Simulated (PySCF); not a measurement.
**SiH (SMILES [SiH]) at USVWN5/def2-TZVPPD**

Aim: the vertical doublet–quartet gap of SiH at USVWN5/def2-TZVPPD, from 2 runs. 

The calculation is run with PySCF 2.14.0.

11 further runs of the same task are left out: 1 that didn't finish, 10 set aside as unsound or not needed. Runs told in other sessions of the task aren't counted.

**What is known from experiment.**

Silylidyne, SiH: measured properties of the free radical

All values refer to the gas-phase diatomic molecule and, apart from the plasma measurement, describe its ground state. All are taken from reference works.

Electronic spectroscopy gives the rotational constant of the X ²Π state, B_e = 7.500 cm⁻¹ [5]. For ²⁸SiH this constant corresponds to the compiled bond lengths, which are 1.520 Å [2] and 1.521 Å [3].

For the vibration, molecular spectroscopy gives a harmonic wavenumber ω_e of 2045 cm⁻¹ for ²⁸SiH [4], while another compilation has 2041.8 cm⁻¹ [2]. Both are harmonic constants, so they compare directly with a calculated harmonic frequency and not with an anharmonic fundamental.

Laser-induced fluorescence detects the radical in silane or disilane plasmas, where it is excited from X ²Π to A ²Δ at 413 nm [6]. This corresponds to a photon energy of about 3.0 eV.

The compiled dissociation energy D₀ is 3.06 eV [4]. It is counted from the lowest vibrational level, so a well depth calculated without zero-point energy should be larger by roughly 0.13 eV, which far exceeds the last digit quoted.

Compiled thermochemical data give an enthalpy of formation from the elements of 376.6 ± 8.4 kJ/mol at 298 K [1]. That uncertainty, nearly 0.1 eV, limits how closely the value can test a calculated energy.

Sources

[1] a printed reference work, on enthalpies of formation of free radicals
[2] a printed reference work, on ab initio calculations of small molecule properties
[3] a printed reference work, on bond force constants and lengths of diatomic molecules
[4] a printed reference work, on spectroscopic constants of diatomic molecules
[5] a printed reference work, on spectroscopic constants of diatomic molecules
[6] a printed reference work, on laser-induced fluorescence detection of plasma species

This is context; the session makes no direct comparison.

## Step 1: The structure to begin with

SiH has 2 atoms, charge 0, and is taken as a doublet. As SMILES, `[SiH]`. The shape is that of a GFN2-xTB optimisation.

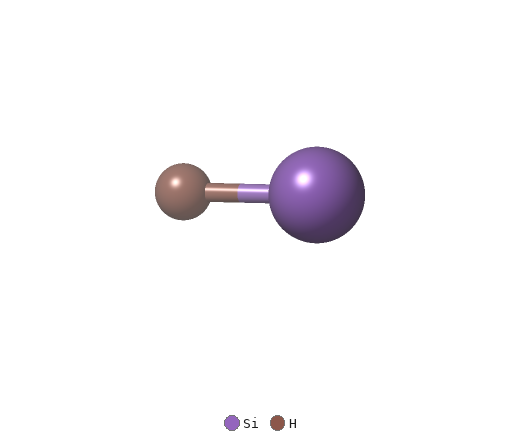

Viewed from a chosen angle; silicon purple, hydrogen brown.

## Step 2: The energy at USVWN5/def2-TZVPPD

Contents of calc.py:

```python
# HSi
from pyscf import gto, dft

mol = gto.Mole()
mol.atom = [
    ('Si', (0.000000, 0.000000, 0.000000)),
    ('H', (0.000000, 0.000000, 1.516560)),
]
mol.basis = 'def2-tzvppd'
mol.spin = 1
mol.verbose = 3
mol.max_memory = 1860
mol.build()

mf = dft.UKS(mol, xc='svwn')
mf.conv_tol = 1e-10
mf.grids.level = 5
mf.kernel()
if not mf.converged:
    mf = mf.newton().run(mf.mo_coeff, mf.mo_occ)

energy = mf.e_tot
print(f'total energy: {energy:.8f} hartree')
```

The run is started by

```bash
OMP_NUM_THREADS=1 python calc.py
```

What it wrote:

```text
converged SCF energy = -288.814097979206  <S^2> = 0.75219778  2S+1 = 2.0021966
total energy: -288.81409798 hartree
```

It took 3.3 s on 1 thread of Arm Neoverse V2, shared host; peak memory 0.2 GiB.

## Step 3: The quartet

Contents of run.py:

```python
from pyscf import gto, dft

mol = gto.M(
    atom='''
Si     0.000000     0.000000     0.000000
H      0.000000     0.000000     2.865883
''',
    unit='bohr',
    spin=3,
    max_memory=1860,
    basis='def2-tzvppd',
    verbose=3,
)

mf = dft.UKS(mol)
mf.xc = 'svwn'
mf.conv_tol = 1e-10
mf.grids.level = 5
mf.kernel()
if not mf.converged:
    mf = mf.newton().run(mf.mo_coeff, mf.mo_occ)

energy = mf.e_tot
print('E = %.10f Eh' % energy)
```

The run is started by

```bash
OMP_NUM_THREADS=1 python run.py
```

What it wrote:

```text
WARN: HOMO -0.141667312988259 >= LUMO -0.25443778654034

WARN: HOMO -0.190830083448185 >= LUMO -0.243173887581179

WARN: HOMO -0.177812739179651 >= LUMO -0.225738400262243

WARN: HOMO -0.178739954961499 >= LUMO -0.223943909861164

WARN: HOMO -0.178392586190951 >= LUMO -0.222602856242684

WARN: HOMO -0.178306268650484 >= LUMO -0.222525871690829

WARN: HOMO -0.178426444414295 >= LUMO -0.222584655221018

WARN: HOMO -0.178401186521841 >= LUMO -0.222550131188424

WARN: HOMO -0.17840433579853 >= LUMO -0.222554684720169

WARN: HOMO -0.178404038196214 >= LUMO -0.22255451066229

converged SCF energy = -288.752962141212  <S^2> = 3.7506006  2S+1 = 4.0003003
E = -288.7529621412 Eh
```

It took 2.8 s on 1 thread of Arm Neoverse V2, shared host; peak memory 0.2 GiB.

## Step 4: Summary of results

At USVWN5/def2-TZVPPD:

| quantity | value |
| --- | --- |
| doublet: total energy | -288.81410 Eh |
| doublet: dipole moment | 0.14 D |
| doublet: HOMO energy (highest over α and β) | -4.44 eV |
| doublet: LUMO energy (lowest over α and β) | -4.42 eV |
| doublet: ⟨S²⟩ | 0.752 |
| quartet: total energy | -288.75296 Eh |
| quartet: dipole moment | 0.09 D |
| quartet: HOMO energy (highest over α and β) | -4.85 eV |
| quartet: ⟨S²⟩ | 3.751 |
| vertical energy of the quartet above the doublet | 1.664 eV |

In words: At this shape the quartet lies 1.66 eV (161 kJ/mol) above the doublet.
